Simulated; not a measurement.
# FCI/STO-3G run of GeH3F (SMILES [H][Ge]([H])([H])[F])

Aim: the energy change on altering one bond length of GeH3F at FCI/STO-3G, from 2 runs. 

The calculation is run with an electronic-structure code.

57 further runs of the same task are left out: 8 that didn't finish, 49 set aside as unsound or not needed.

**What is known from experiment.**

Vibrational spectroscopy of the gas gives all six fundamentals of this C₃ᵥ molecule, here as compiled values. The Ge–H stretches lie at 2120.6 cm⁻¹ (ν₁, a₁) and 2131.8 cm⁻¹ (ν₄, e) [1]. The GeH₃ deformations follow at 859.0 cm⁻¹ (ν₂, a₁) and 874.2 cm⁻¹ (ν₅, e), the Ge–F stretch at 689.1 cm⁻¹ (ν₃, a₁) and the GeH₃ rock at 642.5 cm⁻¹ (ν₆, e) [1]. These are observed fundamentals, so they include anharmonicity. It matters most for the Ge–H stretches, where harmonic wavenumbers lie higher by very roughly 70 cm⁻¹.

Microwave and infrared spectroscopy together give a Ge–F bond length of 1.732 Å in the gas, also a compiled value [2]. Zero-point motion generally makes a bond length derived from rotational constants slightly longer than the equilibrium one, here by perhaps a few thousandths of an ångström.

Photoelectron spectroscopy of the gas gives a compiled vertical ionisation energy of 12.3 eV for the 2e orbital [3]. The label counts valence orbitals only, since an all-electron numbering would also include e orbitals of the germanium core. The matching calculated quantity is the energy difference between cation and neutral molecule, both at the neutral geometry; an adiabatic value would also include the relaxation of the cation.

Sources

[1] a printed reference work, on vibrational frequencies of small polyatomic molecules
[2] a printed reference work, on gas-phase molecular structures, bond lengths and angles
[3] a printed reference work, on photoelectron ionization energies of small inorganic molecules

The runs below aren't set against these values.

**1. The system as given**

The species is GeH3F (5 atoms), meant as a singlet with charge 0. SMILES: `[H][Ge]([H])([H])[F]`. The shape comes from GFN2-xTB, which is rough for such elements, and wasn't checked as a minimum.

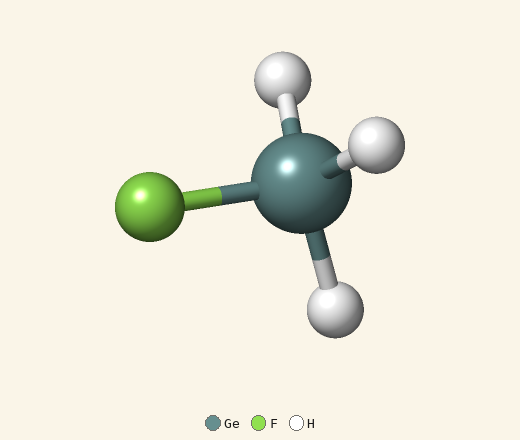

Viewed from a chosen angle; germanium teal, fluorine green, hydrogen white.

**2. A single-point energy at FCI/STO-3G**

The input, molecule.yaml:

```yaml
basis:
  gaussian:
    orbitals: STO-3G
crystal:
  periodic: [false, false, false]
  atoms:
    - symbol: Ge
      position_ang: [-0.001260, 0.000720, -0.139740]
    - symbol: F
      position_ang: [0.010260, -0.018210, 1.594920]
    - symbol: H
      position_ang: [1.448570, 0.011740, -0.494610]
    - symbol: H
      position_ang: [-0.731820, 1.260740, -0.465520]
    - symbol: H
      position_ang: [-0.725750, -1.254990, -0.495050]
accuracy: high
correlation:
  method: fci
  frozen_orbitals: {F: 1, Ge: 9, H: 0}
magnetization:
  spin_polarized: false
  initial_magnetization: 0
```

Command:

```console
$ dft run molecule.yaml --threads 1 --pin off --max-ram 2610MiB --events-out events.jsonl --progress --plain --runs-dir runs
```

Log:

```text
Warning: RAYON_NUM_THREADS=1 ignored (pool sized by the plan → 1); use --threads N
Functional definition: HF
  name "HF"
  exchange = exact_x
  correlation = 0
388 factors; integrals over basis functions are off by at most 4.4e-9 eV
mean field evaluation 1: about -58544.8825 eV, gradient 1.6e1 eV
mean field evaluation 2: about -58544.9161 eV, gradient 1.6e1 eV
mean field evaluation 4: about -58546.4155 eV, gradient 1.2e0 eV
mean field evaluation 8: about -58546.4253 eV, gradient 1.8e-6 eV
mean field -58546.42528214 eV, -2151.5414449264 hartree, gradient 4.4e-8 eV, S^2 0.000000; 0 other end points of the search recorded, 0 dependent functions left out
10 core orbitals not correlated: weight in the atoms' cores, before any rotation towards them, 1.000 or more for the frozen orbitals, at most 0.000 for the correlated occupied ones
reference -58546.42528214 eV, -2151.5414449264 hartree; 12, 12 occupied and 4, 4 virtual orbitals, 388 factors
state -58548.54593002 eV, -2151.6193772986 hartree
Total energy: -58548.54593002 eV, -2151.6193772986 hartree
```

It took 13 s on 1 thread of Arm Neoverse V1, shared host; peak memory 0.31 GiB.

**3. The distorted shape at the same level**

The input, in.yaml:

```yaml
crystal:
  periodic: [false, false, false]
  atoms:
    - {symbol: Ge, position_ang: [0.181379, -0.314283, -0.058295]}
    - {symbol: F, position_ang: [0.192899, -0.333213, 1.676365]}
    - {symbol: H, position_ang: [1.631209, -0.303263, -0.413165]}
    - {symbol: H, position_ang: [-0.731820, 1.260740, -0.465520]}
    - {symbol: H, position_ang: [-0.543111, -1.569993, -0.413605]}
basis:
  gaussian: {orbitals: STO-3G}
correlation: {method: fci, frozen_orbitals: {F: 1, Ge: 9, H: 0}}
accuracy: high
```

Command:

```console
$ dft run in.yaml --threads 1 --pin off --max-ram 2610MiB --events-out events.jsonl --progress --plain --runs-dir runs
```

Log:

```text
Warning: RAYON_NUM_THREADS=1 ignored (pool sized by the plan → 1); use --threads N
[... 4 set-up lines as earlier in the session ...]
385 factors; integrals over basis functions are off by at most 3.1e-9 eV
mean field evaluation 1: about -58543.4519 eV, gradient 1.6e1 eV
mean field evaluation 2: about -58543.4803 eV, gradient 1.6e1 eV
mean field evaluation 4: about -58545.0307 eV, gradient 1.3e0 eV
mean field evaluation 8: about -58545.0416 eV, gradient 2.0e-6 eV
mean field -58545.04163499 eV, -2151.4905968313 hartree, gradient 9.8e-9 eV, S^2 0.000000; 0 other end points of the search recorded, 0 dependent functions left out
10 core orbitals not correlated: weight in the atoms' cores, before any rotation towards them, 1.000 or more for the frozen orbitals, at most 0.000 for the correlated occupied ones
reference -58545.04163499 eV, -2151.4905968313 hartree; 12, 12 occupied and 4, 4 virtual orbitals, 385 factors
state -58547.51692464 eV, -2151.5815620482 hartree
Total energy: -58547.51692464 eV, -2151.5815620482 hartree
```

Wall time 14 s (1 thread of Arm Neoverse V1, shared host); peak memory 0.31 GiB.

**4. What came out**

At FCI/STO-3G, 10 core orbitals frozen:

| quantity | value |
| --- | --- |
| first shape: total energy | -2151.61938 Eh |
| first shape: correlation energy (10 core orbitals frozen) | -77.9 mEh |
| distorted shape: total energy | -2151.58156 Eh |
| distorted shape: correlation energy (10 core orbitals frozen) | -91.0 mEh |
| energy change with the Ge1–H4 bond stretched from 1.492 to 1.866 Å | 1.029 eV |

With the Ge1–H4 bond stretched from 1.492 to 1.866 Å the energy rises by 1.03 eV (24 kcal/mol). The first shape isn't relaxed at this level, so the change isn't measured from a minimum. The minimal basis adds a large error of its own.
